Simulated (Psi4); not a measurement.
# A Psi4 job on AgH (SMILES [AgH])

Wanted: the excited states of AgH.

The calculation is run with Psi4 1.11.

**What is known from experiment.**

Molecular spectroscopy gives the constants of the ¹Σ⁺ ground state. A compiled set has an equilibrium bond length rₑ of 1.618 Å, a rotational constant Bₑ of 6.449 cm⁻¹ and a harmonic frequency ωₑ of 1760 cm⁻¹ [3]. The bond length and the rotational constant agree with each other for the ordinary hydrogen isotope and amount to a single test of the geometry. The frequency is the harmonic one, to be set beside a calculated harmonic value and not beside an anharmonic fundamental.

Ultraviolet spectroscopy is the basis of another compiled equilibrium distance, 1.617 Å [4]. A third reference work gives the bond length as 1.61 Å [1].

Spectroscopy also characterises the excited A ¹Σ⁺ state, for which the compiled constants are rₑ = 1.64 Å and ωₑ = 1663 cm⁻¹ [3]. Excitation thus lengthens the bond by about 0.02 Å and lowers the harmonic frequency by 97 cm⁻¹.

For the energy of the bond, the compiled dissociation energies are 53 ± 2 kcal/mol [1] and, from the ground state, 53.2 ± 1.5 kcal/mol [2]. They probably refer to dissociation from the lowest vibrational level. In that case the calculated depth of the potential well must be reduced by the zero-point energy, about 2.5 kcal/mol, before it is compared with them; this correction is larger than either stated uncertainty.

Sources

[1] a printed reference work, on relativistic effects in heavy metal hydrides and dimers
[2] a printed reference work, on bonding in diatomic transition metal molecules
[3] a printed reference work, on spectroscopic constants of diatomic molecules
[4] a printed reference work, on gas-phase structures of small inorganic molecules

The runs below aren't set against these values.

### Step 1. The molecule

AgH has 2 atoms, charge 0, and is taken as a singlet. As SMILES, `[AgH]`. Geometry: the measured bond length.

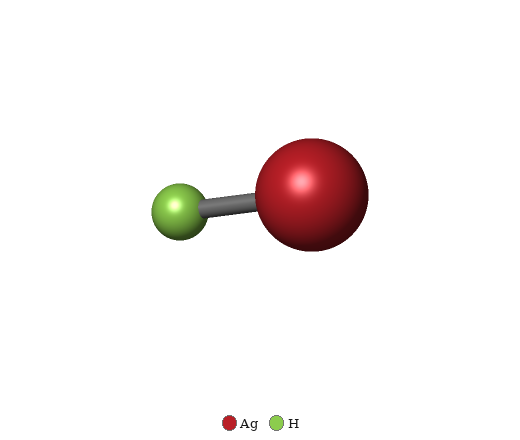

Viewed from a chosen angle; silver red, hydrogen green.

### Step 2. The job

Input file agh.xyz:

```xyz
2
AgH
Ag     0.000000     0.000000     0.000000
H      0.000000     0.000000     1.618100
```

Input file job.py:

```python
import psi4

psi4.set_memory('1600 MB')
psi4.set_num_threads(1)
psi4.core.set_output_file('run.log', False)

with open('agh.xyz') as f:
    atoms = ''.join(f.readlines()[2:])
molecule = psi4.geometry('0 1\n' + atoms + 'symmetry c1\nno_reorient\nno_com')

psi4.set_options({
    'reference': 'rhf',
    'num_frozen_docc': 0,
    'scf_type': 'pk',
    'roots_per_irrep': [2],
    'docc': [11],
})

E, wfn = psi4.properties('eom-cc2/def2-SVPD', properties=['oscillator_strength'], return_wfn=True)
print(f'total energy {E:.8f} hartree = {E * 27.211386:.5f} eV')
```

Started as:

```
python job.py
```

run.log:

```text
=> Loading Basis Set <=

    Name: DEF2-SVPD
    Role: ORBITAL
    Keyword: BASIS

    !!!  WARNING: ECP capability is in beta. Please check occupations closely.  !!!
```

Standard output:

```text
Traceback (most recent call last):
  File "job.py", line 19, in <module>
    E, wfn = psi4.properties('eom-cc2/def2-SVPD', properties=['oscillator_strength'], return_wfn=True)
RuntimeError:
Fatal Error: Got 11 alpha electrons, expected 10.
DOCC and SOCC must specify the occupation of all electrons or none.
```

Run time: 1.1 s. Hardware: 1 thread of Intel Xeon 6975P-C (Granite Rapids), shared host; peak memory 0.13 GiB.

### Step 3. Reading the log

The input was rejected.

The telling line is `Fatal Error: Got 11 alpha electrons, expected 10.`. The fault: the orbital occupation or active space doesn't match the electron count or the lowest state. To mend it: docc at its default in place of (11).
